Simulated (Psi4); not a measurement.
**CH3Br (bromomethane): PBE/def2-QZVPPD (density fitting, sweep point 7)**

What is the vertical electron affinity of CH3Br (bromomethane) at PBE/def2-QZVPPD (density fitting, sweep point 7)? 

The calculation is run with Psi4 1.11.

**What is known from experiment.**

Bromomethane is a symmetric top of C₃ᵥ symmetry, in which a polar single bond along the threefold axis joins a methyl group to bromine. The values below are compiled ones from reference works, and serve as a guide rather than as a fine test of a calculation.

The length of the C–Br bond is given as 1.939 Å from spectroscopy [6], as 1.936 Å in an older literature value [7] and as 193 pm [5]. The rotational constant B, perpendicular to the axis, is 9568.19 MHz [12]; the ground-state B₀ of 0.319160 cm⁻¹ [1] is the same result in other units. Its size fits the isotopologue with ⁷⁹Br, whose mass is the one to use in a comparison.

The polarity of the bond shows in the gas-phase dipole moment, listed as 1.82 D [2], 1.822 D [3] and 1.81 D [4]. The mean polarisability is 5.51 × 10⁻²⁴ cm³, an older value [17].

Infrared spectroscopy of the gas gives all six fundamentals. The C–Br stretch ν₃ lies at 611 cm⁻¹, the methyl rock ν₆ at 953.8 cm⁻¹, and the symmetric and degenerate methyl deformations ν₂ and ν₅ at 1305.1 and 1443.1 cm⁻¹ [1]. The symmetric and degenerate C–H stretches, ν₁ and ν₄, are at 2972 and 3056.3 cm⁻¹ [1]. These are observed, anharmonic frequencies: harmonic ones would be higher, by roughly 4 % for the C–H stretches and by only 1 or 2 % for the C–Br stretch.

Breaking the C–Br bond to give CH₃ and Br takes 294 kJ/mol [5]. A static well depth computed without spin-orbit coupling should be larger, for two reasons. The molecule loses roughly 17 kJ/mol of zero-point energy on dissociation, and spin-orbit coupling lowers the free bromine atom by roughly 15 kJ/mol.

The standard enthalpy of formation of the gas is −35.5 kJ/mol in one reference work [10] and −35.4 kJ/mol in another [11]. An older compilation has −8.4 kcal/mol at 298 K, or about −35 kJ/mol, and −4.72 kcal/mol at 0 K [9]. The two temperatures thus differ by 3.7 kcal/mol, and a computed value has to be matched to the right one. By convention the standard state of bromine at 298 K is the liquid, not gaseous Br₂.

The lone pairs on bromine govern the remaining energies. The first ionisation potential is 10.54 eV, a literature value quoted in a reference work [16], and the proton affinity is 664.2 kJ/mol [8]. In the ultraviolet, the A–X absorption is a continuum with its maximum at 49000 cm⁻¹ [1]; this is the top of a broad band, not an adiabatic excitation energy.

Methyl proton shifts of 2.69 ppm [13], 2.7 ppm [14] and, relative to tetramethylsilane, 2.68 ppm [15] are also tabulated. They are probably solution values, and so are doubtful as data for the free molecule.

Sources

[1] a printed reference work, on electronic states and constants of methyl halide molecules
[2] a printed reference work, on dipole moments of bonds and organic groups
[3] a printed reference work, on permittivity and dipole moments of gases
[4] a printed reference work, on selected electric dipole moments of small molecules
[5] a printed reference work, on naming, properties and preparation of alkyl halides
[6] a printed reference work, on bond lengths and angles of small carbon compounds
[7] a printed reference work, on hydrolysis kinetics and structure of acyl halides
[8] a printed reference work, on gas-phase proton affinities of small molecules
[9] a printed reference work, on thermochemical properties of small carbon compounds
[10] a printed reference work, on standard thermodynamic properties of carbon compounds
[11] a printed reference work, on standard thermodynamic properties of chemical substances
[12] a printed reference work, on rotational energy levels of symmetric rotor molecules
[13] a printed reference work, on organic acidities, proton shifts and infrared bands
[14] a printed reference work, on proton NMR shifts, units and azeotrope tables
[15] a printed reference work, on proton NMR chemical shifts and substituent effects
[16] a printed reference work, on ion-molecule reactions of neopentane with additives
[17] a printed reference work, on dielectric and polar properties of organic molecules

The runs below aren't set against these values.

## Step 1: Starting point

CH3Br has 5 atoms, charge 0, and is taken as a singlet. SMILES: `CBr`. Geometry: relaxed at PBE0-D4/def2-TZVP.

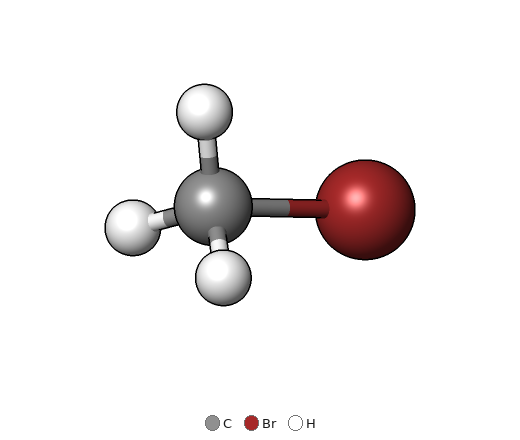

The structure, seen from a chosen angle (carbon grey, bromine red, hydrogen white).

## Step 2: The energy at PBE/def2-QZVPPD (density fitting, sweep point 7)

The input, input.dat:

```
memory 1600 MB

molecule system {
  0 1
  C     -0.106300     0.123600     0.088400
  Br     1.001100    -1.164400    -0.833200
  H      0.516500     0.973700     0.351300
  H     -0.506300    -0.354100     0.978000
  H     -0.905000     0.421200    -0.584500
  symmetry c1
}

set puream true
set scf_type df
set dft_radial_points 99
set dft_spherical_points 590

energy_value, wavefunction = energy("pbe/def2-QZVPPD", return_wfn=True)
```

Run with:

```
$ psi4 -n 1 input.dat output.dat
```

output.dat, cut to the lines that bear on the results:

```text
[...]
  Running in c1 symmetry.
[...]
  Nuclear repulsion =   89.459743213779106
[...]
  Multiplicity = 1
[...]
  Nalpha       = 22
  Nbeta        = 22
[...]
    Number of basis functions: 260
[...]
   @DF-RKS iter   1: -2612.98449658069194   -1.05782e+00   9.09046e-03 ADIIS/DIIS
[...]
   @DF-RKS iter   9: -2613.69389031956644   -7.10525e-08   1.05920e-07 DIIS
[...]
    Orbital Energies [Eh]
    ---------------------
    Doubly Occupied:
       1A   -481.005483     2A    -61.794169     3A    -55.709432
       4A    -55.705280     5A    -55.705280     6A     -9.936532
       7A     -8.399323     8A     -6.276294     9A     -6.264145
      10A     -6.264145    11A     -2.477491    12A     -2.474354
      13A     -2.474354    14A     -2.465324    15A     -2.465324
      16A     -0.741323    17A     -0.610704    18A     -0.400613
      19A     -0.400590    20A     -0.356367    21A     -0.245356
      22A     -0.245353
[...]
  @DF-RKS Final Energy: -2613.69389031956644
   => Energetics <=
    Nuclear Repulsion Energy =             89.4597432137791060
    One-Electron Energy =               -3813.3893694283538025
    Two-Electron Energy =                1207.6192967215545195
    DFT Exchange-Correlation Energy =     -97.3835608265459030
    Empirical Dispersion Energy =           0.0000000000000000
    VV10 Nonlocal Energy =                  0.0000000000000000
    Total Energy =                      -2613.6938903195664352
[...]
 Multipole Moments:
 ------------------------------------------------------------------------------------
     Multipole            Electronic (a.u.)      Nuclear  (a.u.)        Total (a.u.)
 ------------------------------------------------------------------------------------
 L = 1.  Multiply by 2.5417464519 to convert [e a0] to [Debye]
 Dipole X            :          4.2736693           -4.6833051           -0.4096358
 Dipole Y            :         -4.9708173            5.4472597            0.4764424
 Dipole Z            :         -3.5569435            3.8978624            0.3409188
 Magnitude           :                                                    0.7148598
[...]
```

Run time: 38 s. Hardware: 1 thread of Intel Xeon Platinum 8488C (Sapphire Rapids), shared host; peak memory 1.3 GiB.

## Step 3: The doublet anion

The input, calc.in:

```
memory 1600 mb

molecule mol {
  -1 2
  C     -0.106300     0.123600     0.088400
  Br     1.001100    -1.164400    -0.833200
  H      0.516500     0.973700     0.351300
  H     -0.506300    -0.354100     0.978000
  H     -0.905000     0.421200    -0.584500
  units angstrom
  symmetry c1
}

set {
  reference            uks
  puream               true
  scf_type             df
  dft_radial_points    99
  dft_spherical_points 590
  maxiter              150
}

e_tot = energy('pbe/def2-QZVPPD')
```

Run with:

```
$ psi4 -i calc.in -o calc.out -n 1
```

calc.out, cut to the lines that bear on the results:

```text
[...]
  Running in c1 symmetry.
[...]
  Nuclear repulsion =   89.459743213779106
[...]
  Multiplicity = 2
[...]
  Nalpha       = 23
  Nbeta        = 22
[...]
    Number of basis functions: 260
[...]
   @DF-UKS iter   1: -2612.58212103335745   -6.55447e-01   9.77663e-03 DIIS/ADIIS
[...]
   @DF-UKS iter  12: -2613.67892255716606   -2.02250e-07   2.73956e-07 DIIS
[...]
   @S^2 Observed:                7.500748774E-01
[...]
    Orbital Energies [Eh]
    ---------------------
    Alpha Occupied:
       1A   -480.872592     2A    -61.661082     3A    -55.576406
       4A    -55.572215     5A    -55.572215     6A     -9.808320
       7A     -8.266220     8A     -6.143279     9A     -6.131017
      10A     -6.131017    11A     -2.344430    12A     -2.341293
      13A     -2.341293    14A     -2.332205    15A     -2.332205
      16A     -0.612040    17A     -0.485274    18A     -0.279397
      19A     -0.279374    20A     -0.226328    21A     -0.114775
      22A     -0.114773    23A      0.048401
    Alpha Virtual:
      24A      0.065147    25A      0.087485    26A      0.087486
[...]
  @DF-UKS Final Energy: -2613.67892255716606
   => Energetics <=
    Nuclear Repulsion Energy =             89.4597432137791060
    One-Electron Energy =               -3819.1100332988507944
    Two-Electron Energy =                1213.4555062929919131
    DFT Exchange-Correlation Energy =     -97.4841387650862856
    Empirical Dispersion Energy =           0.0000000000000000
    VV10 Nonlocal Energy =                  0.0000000000000000
    Total Energy =                      -2613.6789225571660609
[...]
 Multipole Moments:
 ------------------------------------------------------------------------------------
     Multipole            Electronic (a.u.)      Nuclear  (a.u.)        Total (a.u.)
 ------------------------------------------------------------------------------------
 L = 1.  Multiply by 2.5417464519 to convert [e a0] to [Debye]
 Dipole X            :          1.8241789           -4.6833051           -2.8591262
 Dipole Y            :         -2.1218365            5.4472597            3.3254232
 Dipole Z            :         -1.5184048            3.8978624            2.3794576
 Magnitude           :                                                    4.9894750
[...]
```

It took 86 s on 1 thread of Intel Xeon Platinum 8488C (Sapphire Rapids), shared host; peak memory 1.3 GiB.

## Step 4: Summary of results

Level: PBE/def2-QZVPPD (density fitting, sweep point 7).

```
                                         quantity           value
                      singlet CH3Br: total energy  -2613.69389 Eh
                     singlet CH3Br: dipole moment          1.82 D
                       singlet CH3Br: HOMO energy        -6.68 eV
                       singlet CH3Br: LUMO energy        -1.21 eV
                     singlet CH3Br: HOMO–LUMO gap         5.47 eV
                      doublet anion: total energy  -2613.67892 Eh
doublet anion: HOMO energy (highest over α and β)         1.32 eV
 doublet anion: LUMO energy (lowest over α and β)         1.77 eV
                              doublet anion: ⟨S²⟩           0.750
vertical electron affinity (to the doublet anion)       -0.407 eV
```

What this shows: The anion lies 0.41 eV (9.4 kcal/mol) above the neutral: the electron isn't bound at this level, and such a value depends on the basis. The HOMO (doublet anion) lies at positive energy, 1.32 eV, as semi-local functionals often give for anions; only total energies tell whether the electron is bound.
